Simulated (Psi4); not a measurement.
**B3LYP/aug-cc-pVDZ run of GeH3F (SMILES [F][GeH3])**

What is the vertical singlet–triplet gap of GeH3F at B3LYP/aug-cc-pVDZ? 

Program for the calculation: Psi4 1.11.

2 further runs of the same task are left out: 2 set aside as unsound or not needed.

**What is known from experiment.**

Vibrational spectroscopy of the gas gives all six fundamentals of this C₃ᵥ molecule, here as compiled values. The Ge–H stretches lie at 2120.6 cm⁻¹ (ν₁, a₁) and 2131.8 cm⁻¹ (ν₄, e) [1]. The GeH₃ deformations follow at 859.0 cm⁻¹ (ν₂, a₁) and 874.2 cm⁻¹ (ν₅, e), the Ge–F stretch at 689.1 cm⁻¹ (ν₃, a₁) and the GeH₃ rock at 642.5 cm⁻¹ (ν₆, e) [1]. These are observed fundamentals, so they include anharmonicity. It matters most for the Ge–H stretches, where harmonic wavenumbers lie higher by very roughly 70 cm⁻¹.

Microwave and infrared spectroscopy together give a Ge–F bond length of 1.732 Å in the gas, also a compiled value [2]. Zero-point motion generally makes a bond length derived from rotational constants slightly longer than the equilibrium one, here by perhaps a few thousandths of an ångström.

Photoelectron spectroscopy of the gas gives a compiled vertical ionisation energy of 12.3 eV for the 2e orbital [3]. The label counts valence orbitals only, since an all-electron numbering would also include e orbitals of the germanium core. The matching calculated quantity is the energy difference between cation and neutral molecule, both at the neutral geometry; an adiabatic value would also include the relaxation of the cation.

Sources

[1] a printed reference work, on vibrational frequencies of small polyatomic molecules
[2] a printed reference work, on gas-phase molecular structures, bond lengths and angles
[3] a printed reference work, on photoelectron ionization energies of small inorganic molecules

The runs below aren't set against these values.

**1. The molecule**

The species is GeH3F (5 atoms), meant as a singlet with charge 0. SMILES: `[F][GeH3]`. The shape is that of a PBE0-D4/def2-TZVP optimisation.

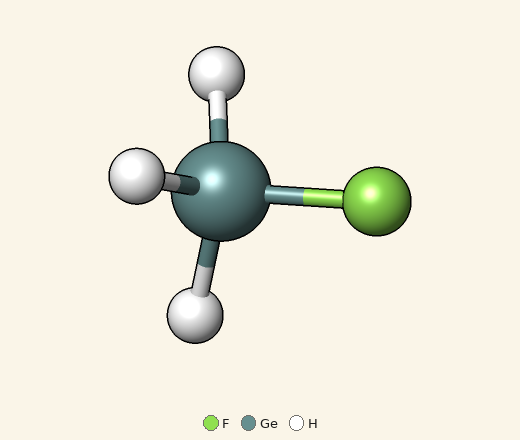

The structure, seen from a chosen angle (fluorine green, germanium teal, hydrogen white).

**2. A single-point energy at B3LYP/aug-cc-pVDZ**

File fgeh3.json:

```json
{
 "schema_name": "qcschema_input",
 "schema_version": 1,
 "molecule": {
  "schema_name": "qcschema_molecule",
  "schema_version": 2,
  "symbols": ["F", "Ge", "H", "H", "H"],
  "geometry": [-1.97759839, 0.8962971, 2.1962397, 0.12887932, -0.07861261, -0.13757206, 2.51522547, -0.96753978, 1.24457363, -1.18637006, -2.22609737, -1.57074035, 0.61434996, 2.23667984, -1.8105466],
  "molecular_charge": 0,
  "molecular_multiplicity": 1,
  "fix_symmetry": "c1",
  "fix_com": true,
  "fix_orientation": true
 },
 "driver": "energy",
 "model": {
  "method": "b3lyp",
  "basis": "aug-cc-pVDZ"
 },
 "keywords": {
  "reference": "rks",
  "puream": true,
  "e_convergence": 1e-09,
  "d_convergence": 1e-08,
  "scf_type": "pk",
  "dft_radial_points": 99,
  "dft_spherical_points": 590,
  "scf_properties": ["LOWDIN_CHARGES", "QUADRUPOLE", "WIBERG_LOWDIN_INDICES"]
 }
}
```

On the command line:

```bash
$ psi4 --qcschema fgeh3.json -n 1 --memory 1600MB
```

stdout:

```text
Psi4 1.11 release

  ==> Input QCSchema <==

--------------------------------------------------------------------------
{'id': None,
 'molecule': {'extras': {},
              'fix_com': True,
              'fix_orientation': True,
              'fix_symmetry': 'c1',
              'geometry': [-1.97759839, 0.8962971, 2.1962397, 0.12887932, -0.07861261, -0.13757206, 2.51522547,
                           -0.96753978, 1.24457363, -1.18637006, -2.22609737, -1.57074035, 0.61434996, 2.23667984,
                           -1.8105466],
              'molecular_charge': 0.0,
              'molecular_multiplicity': 1.0,
              'name': 'FGeH3',
              'provenance': {'creator': 'QCElemental',
                             'routine': 'qcelemental.molparse.from_schema',
                             'version': '0.51.2'},
              'schema_name': 'qcschema_molecule',
              'schema_version': 3,
              'symbols': ['F', 'Ge', 'H', 'H', 'H'],
              'validated': True},
 'provenance': {'creator': 'QCElemental', 'routine': 'qcelemental.models.v1.results', 'version': '0.51.2'},
 'schema_name': 'qcschema_atomic_input',
 'schema_version': 2,
 'specification': {'driver': 'energy',
                   'extras': {},
                   'keywords': {'d_convergence': 1e-08,
                                'dft_radial_points': 99,
                                'dft_spherical_points': 590,
                                'e_convergence': 1e-09,
                                'puream': True,
                                'reference': 'rks',
                                'scf_properties': ['LOWDIN_CHARGES', 'QUADRUPOLE', 'WIBERG_LOWDIN_INDICES'],
                                'scf_type': 'pk'},
                   'model': {'basis': 'aug-cc-pVDZ', 'method': 'b3lyp'},
                   'program': '',
                   'protocols': {'error_correction': {'default_policy': True, 'policies': None},
                                 'native_files': 'none',
                                 'schema_name': 'qcschema_atomic_protocols',
                                 'stdout': True,
                                 'wavefunction': 'none'},
                   'schema_name': 'qcschema_atomic_specification'}}
--------------------------------------------------------------------------

   => Loading Basis Set <=

    Name: AUG-CC-PVDZ
    Role: ORBITAL
    Keyword: BASIS

         ---------------------------------------------------------
                                   SCF
                              RKS Reference
                        1 Threads,   1525 MiB Core
         ---------------------------------------------------------

  ==> Geometry <==

    Molecular point group: c1
    Full point group: C1

    Geometry (in Bohr), charge = 0, multiplicity = 1:

       Center              X                  Y                   Z               Mass
    ------------   -----------------  -----------------  -----------------  -----------------
         F           -1.977598390000     0.896297100000     2.196239700000    18.998403162730
         GE           0.128879320000    -0.078612610000    -0.137572060000    73.921177761000
         H            2.515225470000    -0.967539780000     1.244573630000     1.007825032230
         H           -1.186370060000    -2.226097370000    -1.570740350000     1.007825032230
         H            0.614349960000     2.236679840000    -1.810546600000     1.007825032230

  Running in c1 symmetry.

  Rotational constants: A =      2.56946  B =      0.30242  C =      0.30237 [cm^-1]
  Rotational constants: A =  77030.32321  B =   9066.39439  C =   9064.76404 [MHz]
  Nuclear repulsion =  126.699030089755894

  Charge       = 0
  Multiplicity = 1
  Electrons    = 44
  Nalpha       = 22
  Nbeta        = 22

  ==> Algorithm <==

  SCF Algorithm Type is PK.
  DIIS enabled.
  MOM disabled.
  Fractional occupation disabled.
  Guess Type is SAD.
  Energy threshold   = 1.00e-09
  Density threshold  = 1.00e-08
  Integral threshold = 1.00e-12

  ==> Primary Basis <==

  Basis Set: AUG-CC-PVDZ
    Blend: AUG-CC-PVDZ
    Number of shells: 38
    Number of basis functions: 86
    Number of Cartesian functions: 91
    Spherical Harmonics?: true
    Max angular momentum: 2

  ==> DFT Potential <==

   => LibXC <=

    Version 7.1.2

   => Composite Functional: B3LYP <=

    B3LYP Hyb-GGA Exchange-Correlation Functional

    Deriv               =              1
    GGA                 =           TRUE
    Meta                =          FALSE

    Exchange Hybrid     =           TRUE
    MP2 Hybrid          =          FALSE

   => Exchange Functionals <=

    0.0800   Slater exchange
    0.7200         Becke 88

   => Exact (HF) Exchange <=

    0.2000               HF

   => Correlation Functionals <=

    0.1900   Vosko, Wilk & Nusair (VWN5_RPA)
    0.8100   Lee, Yang & Parr

   => LibXC Density Thresholds  <==

    XC_HYB_GGA_XC_B3LYP:  1.00E-15

   => Molecular Quadrature <=

    Radial Scheme          =       TREUTLER
    Pruning Scheme         =           NONE
    Nuclear Scheme         =       TREUTLER

    Blocking Scheme        =         OCTREE
    BS radius alpha        =              1
    Pruning alpha          =              1
    Radial Points          =             99
    Spherical Points       =            590
    Total Points           =         283022
    Total Blocks           =           2111
    Max Points             =            256
    Max Functions          =             86
    Weights Tolerance      =       1.00E-15

  ==> Integral Setup <==

  Using in-core PK algorithm.
   Calculation information:
      Number of atoms:                   5
      Number of AO shells:              38
      Number of primitives:            139
      Number of atomic orbitals:        91
      Number of basis functions:        86

      Integral cutoff                 1.00e-12
      Number of threads:                 1

  Performing in-core PK
  Using 13998822 doubles for integral storage.
  We computed 274905 shell quartets total.
  Whereas there are 274911 unique shell quartets.

  ==> DiskJK: Disk-Based J/K Matrices <==

    J tasked:                  Yes
    K tasked:                  Yes
    wK tasked:                  No
    Memory [MiB]:              478
    Schwarz Cutoff:          1E-12

  Cached 100.0% of DFT collocation blocks in 0.650 [GiB].

  Minimum eigenvalue in the overlap matrix is 6.2911389285E-04.
  Reciprocal condition number of the overlap matrix is 8.7633927306E-05.
    Using symmetric orthogonalization.

  ==> Pre-Iterations <==

  SCF Guess: Superposition of Atomic Densities via on-the-fly atomic UHF (no occupation information).

   -------------------------
    Irrep   Nso     Nmo
   -------------------------
     A         86      86
   -------------------------
    Total      86      86
   -------------------------

  ==> Iterations <==

                        Total Energy        Delta E     RMS |[F,P]|

   @RKS iter SAD: -2175.11862134987086   -2.17512e+03   0.00000e+00
   @RKS iter   1: -2177.98385928219977   -2.86524e+00   1.45009e-02 DIIS/ADIIS
   @RKS iter   2: -2178.16679022757035   -1.82931e-01   1.50564e-02 DIIS/ADIIS
   @RKS iter   3: -2178.69868313432289   -5.31893e-01   5.97040e-04 DIIS/ADIIS
   @RKS iter   4: -2178.69780604138214    8.77093e-04   8.67137e-04 DIIS/ADIIS
   @RKS iter   5: -2178.69963302200449   -1.82698e-03   9.47116e-05 DIIS
   @RKS iter   6: -2178.69965982105941   -2.67991e-05   3.86981e-06 DIIS
   @RKS iter   7: -2178.69965987577962   -5.47202e-08   8.37148e-07 DIIS
   @RKS iter   8: -2178.69965987988780   -4.10819e-09   1.60881e-07 DIIS
   @RKS iter   9: -2178.69965987996875   -8.09450e-11   2.27198e-08 DIIS
   @RKS iter  10: -2178.69965987997375   -5.00222e-12   3.93563e-09 DIIS
  Energy and wave function converged.

  ==> Post-Iterations <==

   Electrons on quadrature grid:
      Ntotal   =   43.9999997220 ; deviation = -2.780e-07

    Orbital Energies [Eh]
    ---------------------

    Doubly Occupied:

       1A   -398.818205     2A    -49.858598     3A    -44.381030
       4A    -44.380141     5A    -44.380141     6A    -24.678311
       7A     -6.275929     8A     -4.449249     9A     -4.445110
      10A     -4.445110    11A     -1.279010    12A     -1.265122
      13A     -1.265121    14A     -1.261683    15A     -1.261682
      16A     -1.141796    17A     -0.582804    18A     -0.432715
      19A     -0.421582    20A     -0.421576    21A     -0.348690
      22A     -0.348666

    Virtual:

      23A     -0.031058    24A     -0.016906    25A      0.020889
      26A      0.020902    27A      0.032458    28A      0.032463
      29A      0.058093    30A      0.069837    31A      0.092369
      32A      0.092379    33A      0.099483    34A      0.133889
      35A      0.133895    36A      0.177803    37A      0.235326
      38A      0.235329    39A      0.253909    40A      0.253914
      41A      0.255301    42A      0.275708    43A      0.275714
      44A      0.293194    45A      0.348083    46A      0.384284
      47A      0.384320    48A      0.408299    49A      0.409199
      50A      0.409215    51A      0.436168    52A      0.486917
      53A      0.520832    54A      0.520852    55A      0.632861
      56A      0.645853    57A      0.645876    58A      0.797011
      59A      0.797046    60A      0.813475    61A      0.959418
      62A      1.046801    63A      1.046831    64A      1.220011
      65A      1.220025    66A      1.302074    67A      1.302077
      68A      1.386834    69A      1.416766    70A      1.416770
      71A      1.526725    72A      1.654964    73A      1.694389
      74A      1.694512    75A      1.779797    76A      1.819187
      77A      1.819241    78A      1.935270    79A      2.019155
      80A      2.019231    81A      2.495687    82A      4.476463
      83A      4.476468    84A      4.577814    85A      4.577825
      86A      4.661265

    Final Occupation by Irrep:
              A
    DOCC [    22 ]
    NA   [    22 ]
    NB   [    22 ]

  @RKS Final Energy: -2178.69965987997375

   => Energetics <=

    Nuclear Repulsion Energy =            126.6990300897558939
    One-Electron Energy =               -3287.1302207521644050
    Two-Electron Energy =                1054.6815244725437424
    DFT Exchange-Correlation Energy =     -72.9499936901088546
    Empirical Dispersion Energy =           0.0000000000000000
    VV10 Nonlocal Energy =                  0.0000000000000000
    Total Energy =                      -2178.6996598799737512

Computation Completed

Properties will be evaluated at   0.000000,   0.000000,   0.000000 [a0]

Properties computed using the SCF density matrix

 Multipole Moments:

 ------------------------------------------------------------------------------------
     Multipole            Electronic (a.u.)      Nuclear  (a.u.)        Total (a.u.)
 ------------------------------------------------------------------------------------

 L = 1.  Multiply by 2.5417464519 to convert [e a0] to [Debye]
 Dipole X            :         12.2867922          -11.7310419            0.5557503
 Dipole Y            :         -4.8511512            4.5941131           -0.2570381
 Dipole Z            :        -13.8429844           13.2271381           -0.6158464
 Magnitude           :                                                    0.8684433

 L = 2.  Multiply by 1.3450342976 to convert [e a0^2] to [Debye ang]
 Quadrupole XX       :        -62.8605461           43.8408336          -19.0197125
 Quadrupole XY       :         15.2164585          -14.6953518            0.5211066
 Quadrupole XZ       :         37.0507248          -35.7753337            1.2753912
 Quadrupole YY       :        -36.4293308           18.3222740          -18.1070568
 Quadrupole YZ       :        -16.8840356           16.3052596           -0.5787760
 Quadrupole ZZ       :        -70.5984101           51.3111214          -19.2872887
 Traceless XX        :         -6.2311171            6.0160906           -0.2150265
 Traceless YY        :         20.2000982          -19.5024690            0.6976292
 Traceless ZZ        :        -13.9689811           13.4863784           -0.4826027

 ------------------------------------------------------------------------------------
  Lowdin Charges: (a.u.)
   Center  Symbol    Alpha    Beta     Spin     Total
       1     F     4.69780  4.69780  0.00000 -0.39561
       2    GE    15.59714 15.59714  0.00000  0.80572
       3     H     0.56836  0.56836  0.00000 -0.13672
       4     H     0.56835  0.56835  0.00000 -0.13670
       5     H     0.56835  0.56835  0.00000 -0.13670

  Total alpha = 22.00000, Total beta = 22.00000, Total charge =  0.00000

  Wiberg Bond Indices using Orthogonal Lowdin Orbitals:

  Irrep: 1 Size: 5 x 5

                 1                   2                   3                   4                   5

    1     0.00000000000000     1.41541622533159     0.10271164831756     0.10270997474363     0.10269122032446
    2     1.41541622533159     0.00000000000000     1.01673984184440     1.01672330719164     1.01675582201709
    3     0.10271164831756     1.01673984184440     0.00000000000000     0.11314182794245     0.11313834676910
    4     0.10270997474363     1.01672330719164     0.11314182794245     0.00000000000000     0.11312562832746
    5     0.10269122032446     1.01675582201709     0.11313834676910     0.11312562832746     0.00000000000000

  Atomic Valences:

 #  #
 Irrep: 1
      1:    1.723529068717234
      2:    4.465635196384719
      3:    1.345731664873517
      4:    1.345700738205181
      5:    1.345711017438121

	total time  =         14 seconds =       0.23 minutes

    Psi4 run time: 0:00:14.84
```

The result, in JSON:

```text
{
 "driver": "energy",
 "model": {
  "method": "b3lyp",
  "basis": "aug-cc-pVDZ"
 },
 "success": true,
 "return_result": -2178.6996598799738,
 "properties": {
  "calcinfo_nbasis": 86,
  "calcinfo_nmo": 86,
  "calcinfo_nalpha": 22,
  "calcinfo_nbeta": 22,
  "calcinfo_natom": 5,
  "nuclear_repulsion_energy": 126.6990300897559,
  "return_energy": -2178.6996598799738,
  "scf_one_electron_energy": -3287.1302207521644,
  "scf_two_electron_energy": 1054.6815244725437,
  "scf_xc_energy": -72.94999369010885,
  "scf_dipole_moment": [0.5557502531163987, -0.25703811500912277, -0.6158463866304569],
  "scf_total_energy": -2178.6996598799738,
  "scf_iterations": 10
 }
}
```

Run time: 17 s. Hardware: 1 thread of Intel Xeon 6975P-C (Granite Rapids), shared host; peak memory 1.2 GiB.

(Continued in part 2 of 2.)
